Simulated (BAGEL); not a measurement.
# FCI/STO-3G (density fitting with cc-pvqz-jkfit) run of SiH3Br (SMILES [SiH3]Br)

Aim: the energy change on altering one bond length of SiH3Br at FCI/STO-3G (density fitting with cc-pvqz-jkfit), from 2 runs. 

Program for the calculation: BAGEL 1.2.2.

12 further runs of the same task are left out: 6 that didn't finish, 6 set aside as unsound or not needed. Runs told in other sessions of the task aren't counted.

**Experimental background.**

All values here refer to gaseous SiH₃Br and are taken from reference compilations.

Microwave spectroscopy gives the Si–Br bond length. One compilation lists 2.210 Å [4]; another lists 2.209 Å [3], an old value that is labelled as an equilibrium length but is probably an effective one. An effective length includes zero-point motion and would normally exceed the minimum-energy distance by a few thousandths of an ångström, more than the difference between the two entries.

Four of the molecule's six fundamentals, all from vibrational spectroscopy, are given here. The two Si–H stretches nearly coincide, with the symmetric ν₁ (a₁) at 2200 cm⁻¹ and the degenerate ν₄ (e) at 2196 cm⁻¹ [2]. The symmetric SiH₃ deformation ν₂ (a₁) lies at 930 cm⁻¹, and the Si–Br stretch ν₃ (a₁) at 430 cm⁻¹ [2]. These are observed transitions, not harmonic frequencies. Anharmonicity matters most for the Si–H stretches, whose harmonic wavenumbers lie higher by roughly 80 cm⁻¹, far more than the separation of ν₁ and ν₄.

Gas-phase measurement of the electric dipole moment gives a total of 1.33 ± 0.03 D [1].

Photoelectron spectroscopy of the gas gives a Si 2p binding energy of 108.0 eV [5], quoted as one energy for the 2p level as a whole.

Sources

[1] a printed reference work, on gas-phase electric dipole moments of inorganic molecules
[2] a printed reference work, on vibrational frequencies of small polyatomic molecules
[3] a printed reference work, on microwave rotational spectra and molecular bond lengths
[4] a printed reference work, on gas-phase molecular structures of inorganic molecules
[5] a printed reference work, on core-level binding energies from photoelectron spectroscopy

This is context; the session makes no direct comparison.

**1. Starting point**

The species is SiH3Br (5 atoms), meant as a singlet with charge 0. As SMILES, `[SiH3]Br`. The shape is that of a PBE0-D4/def2-TZVP optimisation.

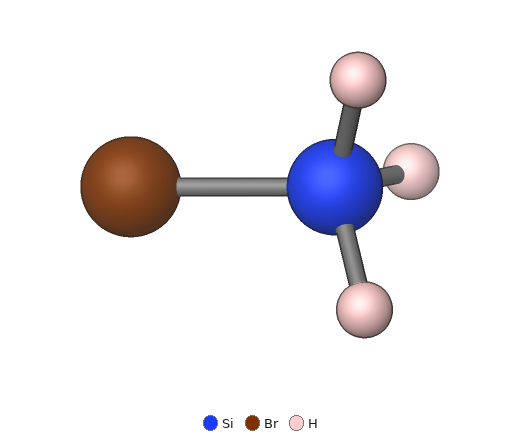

Viewed from a chosen angle; silicon blue, bromine brown, hydrogen pink.

**2. A single-point energy at FCI/STO-3G (density fitting with cc-pvqz-jkfit)**

Contents of input.json:

```json
{ "bagel": [

{
  "title": "molecule",
  "basis": "sto-3g",
  "df_basis": "cc-pvqz-jkfit",
  "angstrom": true,
  "geometry": [
    { "atom": "Si", "xyz": [      -0.147420,       0.056100,      -0.043220 ] },
    { "atom": "Br", "xyz": [       1.853020,      -0.705130,       0.543250 ] },
    { "atom": "H", "xyz": [      -1.064550,      -0.105170,       1.107850 ] },
    { "atom": "H", "xyz": [      -0.625550,      -0.731350,      -1.202270 ] },
    { "atom": "H", "xyz": [      -0.015510,       1.485560,      -0.405610 ] }
  ]
},

{
  "title": "hf"
},

{
  "title": "fci",
  "nstate": 1,
  "ncore": 14
}

]}
```

Run with:

```console
$ BAGEL_NUM_THREADS=1 BAGEL input.json > input.out
```

Log:

```text
* using 1 threads per process

  ===============================================================
  ===============================================================

  *** Geometry ***

  { "atom" : "Si", "xyz" : [     -0.278583,      0.106014,     -0.081674 ] },
  { "atom" : "Br", "xyz" : [      3.501700,     -1.332503,      1.026594 ] },
  { "atom" : "H", "xyz" : [     -2.011708,     -0.198742,      2.093533 ] },
  { "atom" : "H", "xyz" : [     -1.182118,     -1.382051,     -2.271961 ] },
  { "atom" : "H", "xyz" : [     -0.029310,      2.807302,     -0.766492 ] },

  Number of auxiliary basis functions:      519

  Since a DF basis is specified, we compute 2- and 3-index integrals:
    o Being stored without compression. Storage requirement is 0.004 GB

  Number of basis functions:       30
  Number of electrons      :       52

    * METHOD: MOLECULE                             0.17

  *** RHF ***

  === Nuclear Repulsion ===
   150.8302341355

      * DIIS with orbital gradients will be used.

  === RHF iteration (sto-3g) ===
      0      -2832.01090337          0.00805007           0.03
      1      -2832.04471466          0.00137345           0.03
      2      -2832.04556908          0.00032294           0.03
      3      -2832.04564064          0.00002854           0.03
      4      -2832.04564134          0.00000372           0.03
      5      -2832.04564135          0.00000033           0.03
      6      -2832.04564135          0.00000004           0.03
      7      -2832.04564135          0.00000000           0.03
    * SCF iteration converged.

    * Permanent dipole moment:
           (    0.814337,    -0.309882,     0.238741) a.u.

    * METHOD: HF                                   0.29

  ---------------------------
        FCI calculation
  ---------------------------

  Performs exactly the same way as Knowles & Handy 1984 CPL

  o alpha-beta strings
      length:          3640
  o size of the space
      determinant space:  3312400
      spin-adapted space: 866320

  o single displacement lists (alpha)
      length:        109200
  o single displacement lists (beta)
      length:        109200

     guess   0:   closed 111111111111....     open ................

  === FCI iteration ===

      0  0     -2832.04564135     1.64e-04      9.91
      1  0     -2832.10872901     5.40e-05     10.23
      2  0     -2832.11313745     1.86e-05     10.27
      3  0     -2832.11359989     5.54e-06     10.27
      4  0     -2832.11363719     1.70e-06     10.35
      5  0     -2832.11364029     5.33e-07     10.55
      6  0     -2832.11364059     1.44e-07     10.69
      7  0     -2832.11364061     4.08e-08     10.77
      8  0     -2832.11364061     1.20e-08     10.66
      9  0     -2832.11364061     3.53e-09     10.67
     10  0     -2832.11364061     9.75e-10     10.54
     11  0     -2832.11364061     2.73e-10     10.49
     12  0 *   -2832.11364061     7.10e-11      9.52

     * ci vector, state   0, <S^2> = 0.0000
       222222222222....    -0.9731632386
       222222222.222...     0.0808361406
       22222222.222..2.     0.0617581100
       2222222.2222...2     0.0617569589

    * METHOD: FCI                                137.16

  ===============================================================
```

Wall time 2.3 min (1 thread of Arm Neoverse V2, shared host); peak memory 7.5 GiB.

**3. The distorted shape at the same level**

Contents of input.json:

```json
{ "bagel" : [

{
  "title" : "molecule",
  "basis" : "sto-3g",
  "df_basis" : "cc-pvqz-jkfit",
  "angstrom" : true,
  "geometry" : [
    { "atom" : "Si", "xyz" : [   -0.003994,    0.292314,    0.304465 ] },
    { "atom" : "Br", "xyz" : [    1.996446,   -0.468916,    0.890935 ] },
    { "atom" : "H", "xyz" : [   -0.921124,    0.131044,    1.455535 ] },
    { "atom" : "H", "xyz" : [   -0.625550,   -0.731350,   -1.202270 ] },
    { "atom" : "H", "xyz" : [    0.127916,    1.721774,   -0.057925 ] }
  ]
},
{ "title" : "hf" },
{ "title" : "fci", "nstate" : 1, "ncore" : 14 }

]}
```

Run with:

```console
$ BAGEL_NUM_THREADS=1 BAGEL input.json > input.out
```

Log:

```text
* using 1 threads per process

  ===============================================================
  ===============================================================

  *** Geometry ***

  { "atom" : "Si", "xyz" : [     -0.007548,      0.552393,      0.575355 ] },
  { "atom" : "Br", "xyz" : [      3.772736,     -0.886123,      1.683623 ] },
  { "atom" : "H", "xyz" : [     -1.740672,      0.247637,      2.750563 ] },
  { "atom" : "H", "xyz" : [     -1.182118,     -1.382051,     -2.271961 ] },
  { "atom" : "H", "xyz" : [      0.241726,      3.253681,     -0.109462 ] },

  Number of auxiliary basis functions:      519

  Since a DF basis is specified, we compute 2- and 3-index integrals:
    o Being stored without compression. Storage requirement is 0.004 GB

  Number of basis functions:       30
  Number of electrons      :       52

    * METHOD: MOLECULE                             0.18

  *** RHF ***

  === Nuclear Repulsion ===
   149.0116036745

      * DIIS with orbital gradients will be used.

  === RHF iteration (sto-3g) ===
      0      -2831.92037374          0.01003373           0.03
      1      -2831.96579151          0.00211978           0.03
      2      -2831.96751826          0.00044331           0.03
      3      -2831.96764348          0.00004022           0.03
      4      -2831.96764481          0.00000676           0.03
      5      -2831.96764485          0.00000074           0.03
      6      -2831.96764485          0.00000009           0.03
      7      -2831.96764485          0.00000003           0.03
      8      -2831.96764485          0.00000001           0.03
    * SCF iteration converged.

    * Permanent dipole moment:
           (    0.753683,    -0.366480,     0.137213) a.u.

    * METHOD: HF                                   0.31

  ---------------------------
        FCI calculation
  ---------------------------

  Performs exactly the same way as Knowles & Handy 1984 CPL

  o alpha-beta strings
      length:          3640
  o size of the space
      determinant space:  3312400
      spin-adapted space: 866320

  o single displacement lists (alpha)
      length:        109200
  o single displacement lists (beta)
      length:        109200

     guess   0:   closed 111111111111....     open ................

  === FCI iteration ===

      0  0     -2831.96764485     1.71e-04     10.48
      1  0     -2832.04718029     6.66e-05     10.34
      2  0     -2832.05480546     2.68e-05     10.44
      3  0     -2832.05585031     9.39e-06     10.46
      4  0     -2832.05596209     3.64e-06     11.07
      5  0     -2832.05597769     1.38e-06     10.72
      6  0     -2832.05598021     5.39e-07     10.77
      7  0     -2832.05598057     2.16e-07     10.91
      8  0     -2832.05598064     8.48e-08     10.62
      9  0     -2832.05598064     3.40e-08     10.89
     10  0     -2832.05598065     1.26e-08     11.05
     11  0     -2832.05598065     4.75e-09     10.87
     12  0     -2832.05598065     1.85e-09     11.01
     13  0     -2832.05598065     6.35e-10     10.89
     14  0     -2832.05598065     2.16e-10     11.03
     15  0 *   -2832.05598065     7.31e-11     10.28

     * ci vector, state   0, <S^2> = 0.0000
       222222222222....    -0.9563995643
       22222222.2222...     0.0724481001
       222222222.222...     0.0692001244
       222222222.22.2..     0.0613741861
       2222222.2222...2     0.0598715410
       222222222a2b2...     0.0592864226
       222222222b2a2...     0.0592864226
       22222222222.2...     0.0582965335
       2222222.2222..2.     0.0508019505

    * METHOD: FCI                                174.24

  ===============================================================
```

Run time: 2.9 min. Hardware: 1 thread of Arm Neoverse V2, shared host; peak memory 7.7 GiB.

**4. Summary of results**

At FCI/STO-3G (density fitting with cc-pvqz-jkfit), 14 core orbitals frozen:

| quantity | value |
| --- | --- |
| first shape: total energy | -2832.11364 Eh |
| distorted shape: total energy | -2832.05598 Eh |
| energy change with the Si1–H4 bond stretched from 1.481 to 1.925 Å | 1.569 eV |

With the Si1–H4 bond stretched from 1.481 to 1.925 Å the energy rises by 1.57 eV (36 kcal/mol). The first shape isn't relaxed at this level, so the change isn't measured from a minimum. The minimal basis adds a large error of its own.
